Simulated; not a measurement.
**CF2 (SMILES F[C]F) at B3LYP/STO-3G**

Aim: the energy change on altering one bond length of CF2 at B3LYP/STO-3G, from 2 runs. 

Program for the calculation: unnamed code.

40 further runs of the same task are left out: 4 that didn't finish, 36 set aside as unsound or not needed.

**Experimental background.**

Difluorocarbene is a bent triatomic molecule with a singlet ground state, X ¹A₁. The values below are for the gas and come from reference works.

The rotational constants of the ground vibrational level are A₀ = 2.947 cm⁻¹, B₀ = 0.417 cm⁻¹ and C₀ = 0.365 cm⁻¹ [6], which make the molecule a nearly prolate asymmetric top. The F–C–F angle is 104.9° in the r₀ structure [6], an effective geometry that includes zero-point motion. The electric dipole moment is given as 0.47 D [4] and 0.46 D [5].

The enthalpy of formation from the elements, derived from a photoionization onset, is −199.7 ± 5.6 kJ/mol at 0 K and −199.2 ± 5.6 kJ/mol at 298 K [1]. Another compiled value at 298 K is −194.1 ± 9.2 kJ/mol [3], which agrees within the uncertainties. An old value for 0 K, −43.6 ± 1.5 kcal/mol [2], or about −180 kJ/mol, is less negative than later work indicates, and its stated uncertainty should not be relied on. In a comparison made through atomization energies, the zero-point energy of CF₂, roughly 18 kJ/mol, has to be subtracted from the static binding energy; it is larger than any of these uncertainties.

The electron affinity is listed as 0.165 ± 0.01 eV [8]. This is an older value, and later work gives about 0.18 eV.

In fluorocarbon plasmas, CF₂ has been detected by laser-induced fluorescence with excitation at 226 nm in the A ¹B₁ ← X ¹A₁ system [7]. That wavelength pumps a high vibronic band. It is neither the absorption maximum nor the band origin, which lies near 270 nm, and so is not a vertical or adiabatic excitation energy.

Sources

[1] a printed reference work, on dissociative photoionization thermochemistry of fluorinated ethenes
[2] a printed reference work, on enthalpies of formation of small gas molecules
[3] a printed reference work, on heats of formation of free radicals
[4] a printed reference work, on electric dipole moments of small molecules
[5] a printed reference work, on gas-phase electric dipole moments of small molecules
[6] a printed reference work, on rotational constants and geometry of small molecules
[7] a printed reference work, on laser-induced fluorescence detection of plasma species
[8] a printed reference work, on electron affinities of molecules and radicals

The runs below aren't set against these values.

## 1. Starting point

CF2 has 3 atoms, charge 0, and is taken as a singlet. As SMILES, `F[C]F`. The shape is that of a GFN2-xTB optimisation.

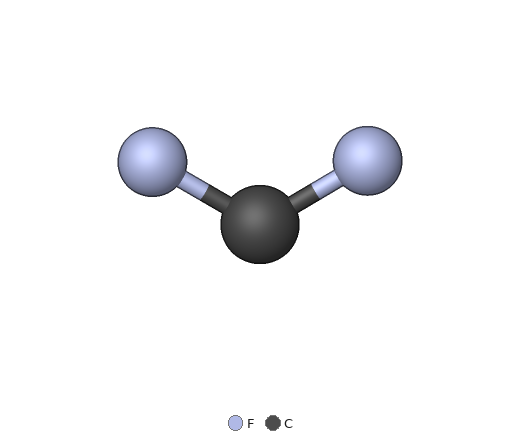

Viewed from a chosen angle; fluorine light blue, carbon dark grey.

## 2. The energy at B3LYP/STO-3G

The input, in.yaml:

```yaml
crystal:
  periodic: [false, false, false]
  atoms:
    - {symbol: F, position_ang: [0.396940, 1.032800, 0.332770]}
    - {symbol: C, position_ang: [0.326820, -0.272180, 0.149730]}
    - {symbol: F, position_ang: [-0.723760, -0.760620, -0.482500]}
basis:
  gaussian: {orbitals: STO-3G}
magnetization: {spin_polarized: false, initial_magnetization: 0}
accuracy: high
hamiltonian: {xc: {name: B3LYP}}
```

Command:

```bash
$ dft run in.yaml --threads 1 --pin off --max-ram 2610MiB --events-out events.jsonl --progress --plain --runs-dir runs
```

Log:

```text
Warning: RAYON_NUM_THREADS=1 ignored (pool sized by the plan → 1); use --threads N
Functional definition: B3LYP
  name "B3LYP"
  parameter a0 = 0.2
  parameter ax = 0.72
  parameter ac = 0.81
  exchange = (1 - a0 - ax)*slater_x + ax*b88_x + a0*exact_x
  correlation = (1 - ac)*vwn_rpa_c + ac*lyp_c
250 factors; integrals over basis functions are off by at most 3.4e-8 eV
mean field evaluation 1: about -6375.5720 eV, gradient 7.9e0 eV
mean field evaluation 2: about -6375.6623 eV, gradient 6.9e0 eV
mean field evaluation 4: about -6375.8012 eV, gradient 1.9e-2 eV
mean field evaluation 8: about -6375.7931 eV, gradient 4.7e-2 eV
mean field evaluation 16: about -6375.7931 eV, gradient 4.2e-8 eV
mean field -6375.79310673 eV, -234.3060750046 hartree, gradient 3.8e-8 eV, S^2 0.000000; 0 other end points of the search recorded, 0 dependent functions left out
reference -6375.79312118 eV, -234.3060755357 hartree; 12, 12 occupied and 3, 3 virtual orbitals, 250 factors
Total energy: -6375.79312118 eV, -234.3060755357 hartree
```

It took 0.66 s on 1 thread of Arm Neoverse V1, shared host.

## 3. The distorted shape at the same level

The input, input.yaml:

```yaml
crystal:
  periodic: [false, false, false]
  atoms:
    - {symbol: F, position_ang: [0.414469, 1.359022, 0.378527]}
    - {symbol: C, position_ang: [0.326820, -0.272180, 0.149730]}
    - {symbol: F, position_ang: [-0.723760, -0.760620, -0.482500]}
basis:
  gaussian: {orbitals: STO-3G}
accuracy: high
magnetization: {spin_polarized: false, initial_magnetization: 0}
hamiltonian: {xc: {name: B3LYP}}
```

Command:

```bash
$ dft run input.yaml --threads 1 --pin off --max-ram 2610MiB --events-out events.jsonl --progress --plain --runs-dir runs
```

Log, shortened:

```text
Warning: RAYON_NUM_THREADS=1 ignored (pool sized by the plan → 1); use --threads N
[... 7 set-up lines as earlier in the session ...]
249 factors; integrals over basis functions are off by at most 4.1e-8 eV
mean field evaluation 1: about -6372.8298 eV, gradient 2.1e1 eV
mean field evaluation 2: about -6322.0072 eV, gradient 1.3e2 eV
mean field evaluation 4: about -6374.7132 eV, gradient 4.3e0 eV
mean field evaluation 8: about -6374.7456 eV, gradient 2.5e-1 eV
mean field evaluation 16: about -6374.7459 eV, gradient 4.8e-6 eV
mean field -6374.74587289 eV, -234.2675898706 hartree, gradient 3.8e-8 eV, S^2 0.000000; 0 other end points of the search recorded, 0 dependent functions left out
reference -6374.74588747 eV, -234.2675904067 hartree; 12, 12 occupied and 3, 3 virtual orbitals, 249 factors
Total energy: -6374.74588747 eV, -234.2675904067 hartree
```

Run time: 0.66 s. Hardware: 1 thread of Arm Neoverse V1, shared host.

## 4. Outcome

At B3LYP/STO-3G:

| quantity | value |
| --- | --- |
| first shape: total energy | -234.30608 Eh |
| distorted shape: total energy | -234.26759 Eh |
| energy change with the F1–C2 bond stretched from 1.320 to 1.650 Å | 1.047 eV |

With the F1–C2 bond stretched from 1.320 to 1.650 Å the energy rises by 1.05 eV (101 kJ/mol). The first shape isn't relaxed at this level, so the change isn't measured from a minimum. The minimal basis adds a large error of its own.
